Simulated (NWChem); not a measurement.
# KI (Potassium Iodide): levels of theory compared

We compute a comparison of 6 runs (r2SCAN/def2-TZVPPD, BLYP/def2-TZVPPD, SVWN5/def2-TZVPPD, TPSS/def2-TZVPPD, revPBE/def2-TZVPPD, CCSD(T)/def2-TZVPPD) of KI (Potassium Iodide). 

The calculation is run with NWChem 7.3.0.

**What is known from experiment.**

The equilibrium K–I distance is 5.7596 a₀ (about 3.0 Å) in a reference compilation [2]; as an equilibrium value, it compares directly with the minimum of a calculated potential curve. Other compiled values are a dipole moment of 10.82 D [3] and an electron affinity of 0.728 ± 0.01 eV [1].

The compiled bond energy is 326 kJ/mol [5]. Spin-orbit coupling lowers the ground level of the free iodine atom by about 0.3 eV, so a calculation that omits it overestimates the energy of dissociation into neutral atoms by about 30 kJ/mol. The enthalpy of formation of the gas from the elements at 298 K is −29.8 kcal/mol, an older compiled value [6].

For dissociation into K⁺ and I⁻, two compiled well depths disagree: 4.601 eV [4] and 0.1622 a.u., or about 4.4 eV [2]. The first is preferable, because the bond energy above, combined with the ionisation energy of potassium and the electron affinity of iodine, leads to about 4.7 eV. The second is an old value, a few percent too low.

Two further values are doubtful. The appearance potential of KI⁺ from the vapour, 8.2 ± 0.3 eV [7], lies about 1 eV above later ionisation energies. The ¹²⁷I quadrupole coupling, 60 MHz in magnitude [8], is an old, rough figure and probably too small.

Sources

[1] a printed reference work, on electron affinities of molecules and radicals
[2] a printed reference work, on semiempirical potential curves for alkali halide diatomics
[3] a printed reference work, on molecular shape, bond polarity and dipole moments
[4] a printed reference work, on ionic bond model for alkali halide molecules
[5] a printed reference work, on melting points, boiling points and bond dissociation energies
[6] a printed reference work, on thermodynamic tables of gaseous halides and elements
[7] a printed reference work, on appearance potentials of alkali halide vapours
[8] a printed reference work, on nuclear quadrupole coupling in diatomic halides

The runs below aren't set against these values.

**1. The molecule**

The species is KI (2 atoms), meant as a singlet with charge 0. SMILES: `[K][I]`. Geometry: the measured bond length.

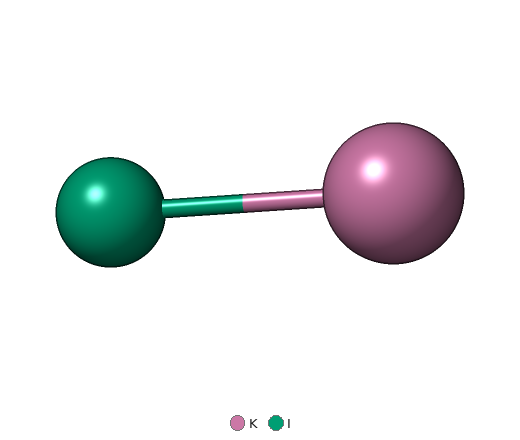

The structure, seen from a chosen angle (potassium pink, iodine teal).

**2. Energy and gradient at r2SCAN/def2-TZVPPD (core potential) (run 1)**

Contents of ik.nw:

```
start ik
title "IK gradient"
memory total 2200 mb

geometry units angstroms noautosym nocenter noautoz
 K        0.000000       0.000000       0.000000
 I        0.000000       0.000000       3.047844
end

basis spherical bse
 * library def2-TZVPPD
end

ecp bse
 I library def2-TZVPPD
end

dft
 xc r2scan
 mult 1
 grid fine
 convergence energy 1e-08
 iterations 100
 mulliken
 print low
end

task dft gradient
```

Started as:

```bash
$ nwchem ik.nw > ik.out
```

Output:

```text
[...]
 d= 0,ls=0.0,diis     1   -897.7711525461 -9.80D+02  9.64D-03  2.43D-01     2.1
[...]
 d= 0,ls=0.0,diis    10   -897.7963210498 -3.59D-10  1.02D-07  1.81D-10    14.9
         Total DFT energy =     -897.796321049813
      One electron energy =    -1509.305966167047
           Coulomb energy =      584.895905423095
    Exchange-Corr. energy =      -55.857408197570
 Nuclear repulsion energy =       82.471147891709
[...]
      Total Density - Mulliken Population Analysis
     ---------------------------------------------
    Atom       Charge   Shell Charges
 -----------   ------   -------------------------------------------------------
    1 K   19    18.17   2.00  2.00  1.18  0.81  0.08 -0.01  5.98  4.62  1.38  0.05 -0.01  0.01  0.06  0.02
    2 I   25    25.83   0.19 -0.78  1.63  0.98  1.12  0.84  0.04 -0.49  6.45  1.41  2.83  1.57  0.05  9.17  0.80  0.04  0.00  0.00  0.00
[...]
                         DFT ENERGY GRADIENTS
    atom               coordinates                        gradient
                 x          y          z           x          y          z
   1 K       0.000000   0.000000   0.000000    0.000000   0.000000   0.002814
   2 I       0.000000   0.000000   5.759590   -0.000000  -0.000000  -0.002814
 Task  times  cpu:       21.4s     wall:       21.4s
 Total times  cpu:       21.5s     wall:       21.5s
```

Wall time 22 s (1 thread of Intel Xeon 6975P-C (Granite Rapids), shared host); peak memory 0.13 GiB.

**3. Energy and gradient at BLYP/def2-TZVPPD (core potential) (run 2)**

Contents of mymol.nw:

```
START mymol
memory 2200 mb
GEOMETRY units angstrom noautosym nocenter noautoz
K        0.000000       0.000000       0.000000
I        0.000000       0.000000       3.047844
END
BASIS spherical bse
* library def2-TZVPPD
END
ECP bse
I library def2-TZVPPD
END
DFT
xc becke88 lyp
grid fine
convergence energy 1e-08
maxiter 100
mulliken
END
TASK dft gradient
```

Started as:

```bash
$ nwchem mymol.nw > mymol.out
```

Output:

```text
[...]
          Wavefunction type:  closed shell.
          No. of atoms     :     2
          No. of electrons :    44
[...]
          Charge           :     0
          Spin multiplicity:     1
[...]
          AO basis - number of functions:    95
[...]
              XC Information
              --------------
                    Becke 1988 Exchange Functional  1.000
              Lee-Yang-Parr Correlation Functional  1.000
[...]
 d= 0,ls=0.0,diis     1   -897.6192821347 -9.80D+02  2.13D-02  3.72D-01     1.9
[...]
 d= 0,ls=0.0,diis    10   -897.6551135233 -1.82D-09  8.81D-07  3.54D-09    12.8
         Total DFT energy =     -897.655113523289
      One electron energy =    -1508.938796707208
           Coulomb energy =      584.497527372631
    Exchange-Corr. energy =      -55.684992080421
 Nuclear repulsion energy =       82.471147891709
[...]
      Total Density - Mulliken Population Analysis
     ---------------------------------------------
    Atom       Charge   Shell Charges
 -----------   ------   -------------------------------------------------------
    1 K   19    18.28   2.00  2.00  1.21  0.78  0.18 -0.02  5.98  4.61  1.38  0.07 -0.01  0.01  0.06  0.03
    2 I   25    25.72   0.19 -0.79  1.65  0.97  1.18  0.77  0.03 -0.49  6.44  1.45  2.68  1.56  0.07  9.16  0.82  0.03  0.00  0.00  0.00
[...]
  wavefunction    = closed shell
                         DFT ENERGY GRADIENTS
    atom               coordinates                        gradient
                 x          y          z           x          y          z
   1 K       0.000000   0.000000   0.000000    0.000000   0.000000   0.004491
   2 I       0.000000   0.000000   5.759590   -0.000000  -0.000000  -0.004491
[...]
```

Wall time 19 s (1 thread of Intel Xeon 6975P-C (Granite Rapids), shared host); peak memory 0.13 GiB.

Runs 3 to 5 aren't shown in full; the table further down has their settings and results.

**4. A single-point energy at CCSD(T)/def2-TZVPPD (core potential) (run 6)**

Contents of mymol.nw:

```
start mymol
title "Potassium Iodide"
memory 2200 mb

geometry units angstroms noautosym nocenter noautoz
  K      0.000000     0.000000     0.000000
  I      0.000000     0.000000     3.047844
end

basis spherical bse
  * library def2-TZVPPD
end

ecp bse
  I library def2-TZVPPD
end

scf
  nopen 0
  rhf
  thresh 1e-08
  maxiter 80
  print medium
end

ccsd
  freeze core 9
  maxiter 60
end

task ccsd(t) energy
```

Started as:

```bash
$ nwchem mymol.nw > mymol.out
```

Output:

```text
[...]
  functions       =    95
[...]
  wavefunction    = RHF
[...]
         Total SCF energy =   -895.908313394360
      One-electron energy =  -1508.987685504488
      Two-electron energy =    530.608224218419
 Nuclear repulsion energy =     82.471147891709
        Time for solution =     16.4s
[...]
 Total MP2 energy:           -896.568592907658854
[...]
             energy      energy      error      ampl     ampl      Block
                                                time     time      time
[...]
 Total CCSD energy:           -896.551377173300466
[...]
 Total CCSD+T(CCSD) energy:           -896.563284162175023
[...]
 Total CCSD(T) energy:                -896.563095852477886
[...]
```

Run time: 2.1 min. Hardware: 1 thread of Intel Xeon 6975P-C (Granite Rapids), shared host; peak memory 0.32 GiB.

**5. All runs side by side**

```tsv
run	level	task	integration grid	energy (Eh)	largest force (eV/Å)	wall time
1	r2SCAN/def2-TZVPPD (core potential)	gradient	fine	-897.796321	0.145	22 s
2	BLYP/def2-TZVPPD (core potential)	gradient	fine	-897.655114	0.231	19 s
3	SVWN5/def2-TZVPPD (core potential)	gradient	fine	-895.575270	0.129	17 s
4	TPSS/def2-TZVPPD (core potential)	gradient	fine	-897.621977	0.143	22 s
5	revPBE/def2-TZVPPD (core potential)	gradient	fine	-897.651854	0.218	20 s
6	CCSD(T)/def2-TZVPPD (core potential)	energy	–	-896.563096	–	2.1 min
```

**6. What came out**

| quantity | value |
| --- | --- |
| run 6: total energy | -896.56310 Eh |
| run 6: HOMO energy (Hartree–Fock orbitals) | -7.82 eV |
| run 6: LUMO energy (Hartree–Fock orbitals) | -0.45 eV |
| run 6: HOMO–LUMO gap (Hartree–Fock orbitals) | 7.37 eV |
| run 6: correlation energy (9 core orbitals frozen) | -654.8 mEh |
| run 6: (T) correction | -11.72 mEh |

Over runs 2, 3, 4, 5 the dipole moment (its size) runs from 10.51 D (BLYP/def2-TZVPPD) to 10.77 D (TPSS/def2-TZVPPD). Over runs 2, 3, 4, 5 the HOMO–LUMO gap runs from 2.27 eV (BLYP/def2-TZVPPD) to 2.69 eV (SVWN5/def2-TZVPPD). Totals of different functionals can't be ranked against each other. All runs together took 3.7 min, the longest 2.1 min.
